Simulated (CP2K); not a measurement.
# LiBr (SMILES [Li][Br]): GFN2-xTB

What is the energy change on altering one bond length of LiBr at GFN2-xTB? 

The results are computed with CP2K 2026.2.

1 further run of the same task is left out (set aside as unsound or not needed).

**What is known from experiment.**

**Q: How long is the bond?**
A: The equilibrium Li–Br distance in the gas-phase molecule is $2.17$ Å, a compiled value [4]. The rotational constant of the $X\,^1\Sigma^+$ ground state, compiled from molecular spectroscopy, is $B_e = 0.5554\ \mathrm{cm^{-1}}$ [6]. The two agree if the lithium is $^7\mathrm{Li}$; with $^6\mathrm{Li}$ the constant would be about 15% larger at the same distance.

**Q: What is the vibrational frequency?**
A: The compiled harmonic constant of the ground state is $\omega_e = 563.2\ \mathrm{cm^{-1}}$ [6]. Another reference work gives $563\ \mathrm{cm^{-1}}$ as the fundamental [1]. That label is doubtful, because anharmonicity puts the fundamental several $\mathrm{cm^{-1}}$ below $\omega_e$. A calculated harmonic frequency is best set beside the first value.

**Q: How strong is the bond?**
A: Reference works give a dissociation energy $D_e$ of $423\ \mathrm{kJ/mol}$, to neutral atoms rather than ions [1], a diatomic bond strength of $418\ \mathrm{kJ/mol}$ [2], and an experimental bond energy of $101\ \mathrm{kcal/mol}$ [3]. In common units these span about $5\ \mathrm{kJ/mol}$, so they suit a general comparison better than a fine test.

**Q: How large is the dipole moment?**
A: Compiled gas-phase values are $7.23$ D [4], $7.27$ D [5] and $24.26 \times 10^{-30}\ \mathrm{C\,m}$ [1]. The last equals the second after conversion, and the whole spread is below 1%.

**Q: What is known of the field gradient at bromine?**
A: The $^{79}\mathrm{Br}$ quadrupole coupling has a magnitude of $37.2\ \mathrm{MHz}$ in a compilation from 1955 [7]. This is an old value, and it does not fix the sign of the gradient.

Sources

[1] a printed reference work, on ionic bonding in gas-phase alkali halide molecules
[2] a printed reference work, on melting points, boiling points and bond dissociation energies
[3] a printed reference work, on polar covalence and bond energies of gaseous halides
[4] a printed reference work, on thermodynamic properties and molecular dipole moments tables
[5] a printed reference work, on bond lengths and dipole moments of small molecules
[6] a printed reference work, on spectroscopic constants of diatomic molecules
[7] a printed reference work, on nuclear quadrupole coupling in diatomic halides

This is context; the session makes no direct comparison.

### 1 The structure to begin with

LiBr: 2 atoms, total charge 0, spin state singlet. As SMILES, `[Li][Br]`. Geometry: relaxed at PBE0-D4/def2-TZVP.

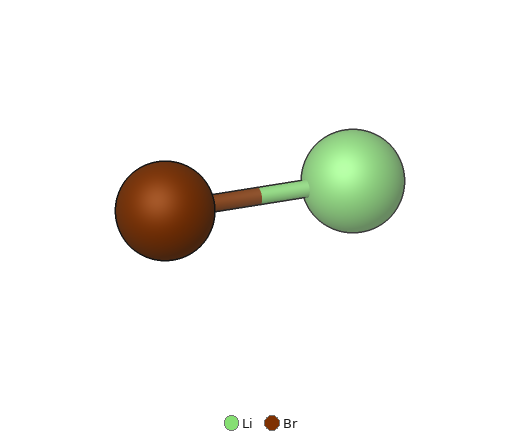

Viewed from a chosen angle; lithium green, bromine brown.

### 2 A single-point energy at GFN2-xTB

Contents of molecule.xyz:

```xyz
2

Li    -0.910300     0.277700    -0.476100
Br     0.939700    -0.337900     0.480100
```

Contents of mol.inp:

```
&FORCE_EVAL
    METHOD QS
    &DFT
        CHARGE 0
        MULTIPLICITY 1
        &QS
            METHOD XTB
            EPS_DEFAULT 1.0E-10
            &XTB
                GFN_TYPE TBLITE
                &TBLITE
                    METHOD GFN2
                &END TBLITE
                CHECK_ATOMIC_CHARGES F
            &END XTB
        &END QS
        &POISSON
            PERIODIC NONE
            POISSON_SOLVER ANALYTIC
        &END POISSON
        &SCF
            SCF_GUESS ATOMIC
            EPS_SCF 1.0E-06
            MAX_SCF 150
            ADDED_MOS 2
            &DIAGONALIZATION
                ALGORITHM STANDARD
            &END DIAGONALIZATION
            &MIXING
                METHOD DIRECT_P_MIXING
                ALPHA 0.4
            &END MIXING
            &SMEAR ON
                METHOD FERMI_DIRAC
                ELECTRONIC_TEMPERATURE [K] 300
            &END SMEAR
        &END SCF
        ! extra output
        &PRINT
            &MOMENTS
                PERIODIC F
                REFERENCE COM
                MAX_MOMENT 1
            &END MOMENTS
            &MO ON
                ENERGIES T
                OCCUPATION_NUMBERS T
                NDIGITS 6
                &EACH
                    QS_SCF 0
                &END EACH
                ADD_LAST NUMERIC
            &END MO
            &HIRSHFELD OFF
            &END HIRSHFELD
        &END PRINT
    &END DFT
    ! atoms, cell and kinds
    &SUBSYS
        &CELL
            ABC [angstrom] 9.8 8.6 9
            PERIODIC NONE
        &END CELL
        &TOPOLOGY
            COORD_FILE_NAME molecule.xyz
            COORD_FILE_FORMAT XYZ
            &CENTER_COORDINATES
            &END CENTER_COORDINATES
        &END TOPOLOGY
    &END SUBSYS
&END FORCE_EVAL
&GLOBAL
    PROJECT mol
    RUN_TYPE ENERGY
    PRINT_LEVEL MEDIUM
&END GLOBAL
```

Launch:

```sh
$ OMP_NUM_THREADS=1 cp2k.psmp -i mol.inp > mol.out 2>&1
```

Standard output:

```text
CP2K| version string:                                       CP2K version 2026.2
[...]
 GLOBAL| Method name                                                        CP2K
[...]
 GLOBAL| Run type                                                         ENERGY
[...]
                             - Atoms:                                          2
[...]
                             - Spherical basis functions:                     13
[...]
 Number of electrons:                                                          8
[...]
  *** SCF run converged in    14 steps ***
[...]
  Fermi energy:                                                -0.27116720576845
[...]
 TB_DIPOLE| Moment [Debye]         -4.59622014       1.52942331      -2.37562470
 TB_DIPOLE| Derivative [a.u.]       0.00000000       0.00000000       0.00000000
[...]
 ENERGY| Total FORCE_EVAL ( QS ) energy [hartree]             -4.420590694108729
[...]
```

It took 0.26 s on 1 thread of Arm Neoverse V1, shared host.

### 3 The distorted shape, same level

Contents of molecule.xyz:

```xyz
2

Li    -1.835319     0.585506    -0.954210
Br     0.939700    -0.337900     0.480100
```

Contents of run.inp:

```
&GLOBAL
  PROJECT run
  RUN_TYPE ENERGY
  PRINT_LEVEL MEDIUM
&END GLOBAL

&FORCE_EVAL
  METHOD Quickstep
  &DFT
    CHARGE 0
    MULTIPLICITY 1
    &QS
      METHOD XTB
      EPS_DEFAULT 1.0E-10
      &XTB
        GFN_TYPE TBLITE
        &TBLITE
          METHOD GFN2
        &END TBLITE
        CHECK_ATOMIC_CHARGES F
      &END XTB
    &END QS
    &POISSON
      PERIODIC NONE
      POISSON_SOLVER ANALYTIC
    &END POISSON
    &SCF
      SCF_GUESS ATOMIC
      EPS_SCF 1.0E-06
      MAX_SCF 150
      ADDED_MOS 2
      &DIAGONALIZATION
        ALGORITHM STANDARD
      &END DIAGONALIZATION
      &MIXING
        METHOD DIRECT_P_MIXING
        ALPHA 0.4
      &END MIXING
      &SMEAR ON
        METHOD FERMI_DIRAC
        ELECTRONIC_TEMPERATURE [K] 300
      &END SMEAR
    &END SCF
    &PRINT
      &MOMENTS
        PERIODIC F
        REFERENCE COM
        MAX_MOMENT 1
      &END MOMENTS
      &MO ON
        ENERGIES T
        OCCUPATION_NUMBERS T
        NDIGITS 6
        &EACH
          QS_SCF 0
        &END EACH
        ADD_LAST NUMERIC
      &END MO
      &HIRSHFELD OFF
      &END HIRSHFELD
    &END PRINT
  &END DFT
  # atoms, cell and kinds
  &SUBSYS
    # box in angstrom
    &CELL
      ABC [angstrom] 10.8 8.9 9.4
      PERIODIC NONE
    &END CELL
    &TOPOLOGY
      COORD_FILE_NAME molecule.xyz
      COORD_FILE_FORMAT XYZ
      &CENTER_COORDINATES
      &END CENTER_COORDINATES
    &END TOPOLOGY
  &END SUBSYS
&END FORCE_EVAL
```

Launch:

```sh
$ OMP_NUM_THREADS=1 cp2k.psmp run.inp > run.out
```

Standard output:

```text
CP2K| version string:                                       CP2K version 2026.2
[...]
 GLOBAL| Method name                                                        CP2K
[...]
 GLOBAL| Run type                                                         ENERGY
[...]
                             - Atoms:                                          2
[...]
                             - Spherical basis functions:                     13
[...]
 Number of electrons:                                                          8
[...]
  *** SCF run converged in    37 steps ***
[...]
  Fermi energy:                                                -0.31007358173787
[...]
 TB_DIPOLE| Moment [Debye]         -7.64201243       2.54293038      -3.94988822
 TB_DIPOLE| Derivative [a.u.]       0.00000000       0.00000000       0.00000000
[...]
 ENERGY| Total FORCE_EVAL ( QS ) energy [hartree]             -4.372884826816033
[...]
```

Wall time 0.28 s (1 thread of Arm Neoverse V1, shared host).

### 4 Results

At GFN2-xTB:

| quantity | value |
| --- | --- |
| first shape: total energy | -4.42059 Eh |
| first shape: dipole moment (from atomic charges alone) | 5.40 D |
| first shape: HOMO energy | -10.22 eV |
| first shape: LUMO energy | -6.46 eV |
| first shape: HOMO–LUMO gap | 3.75 eV |
| first shape: dispersion energy | -0.90 kJ/mol |
| distorted shape: total energy | -4.37288 Eh |
| distorted shape: dipole moment (from atomic charges alone) | 8.97 D |
| distorted shape: HOMO energy | -9.02 eV |
| distorted shape: LUMO energy | -7.87 eV |
| distorted shape: HOMO–LUMO gap | 1.15 eV |
| distorted shape: dispersion energy | -3.05 kJ/mol |
| energy change with the Li1–Br2 bond stretched from 2.172 to 3.257 Å | 1.298 eV |

What this shows: With the Li1–Br2 bond stretched from 2.172 to 3.257 Å the energy rises by 1.30 eV (125 kJ/mol). The first shape isn't relaxed at this level, so the change isn't measured from a minimum. The dipole (first shape) comes from point charges on the atoms alone, without atomic dipoles, so it is partial. The dipole (distorted shape) comes from point charges on the atoms alone, without atomic dipoles, so it is partial.
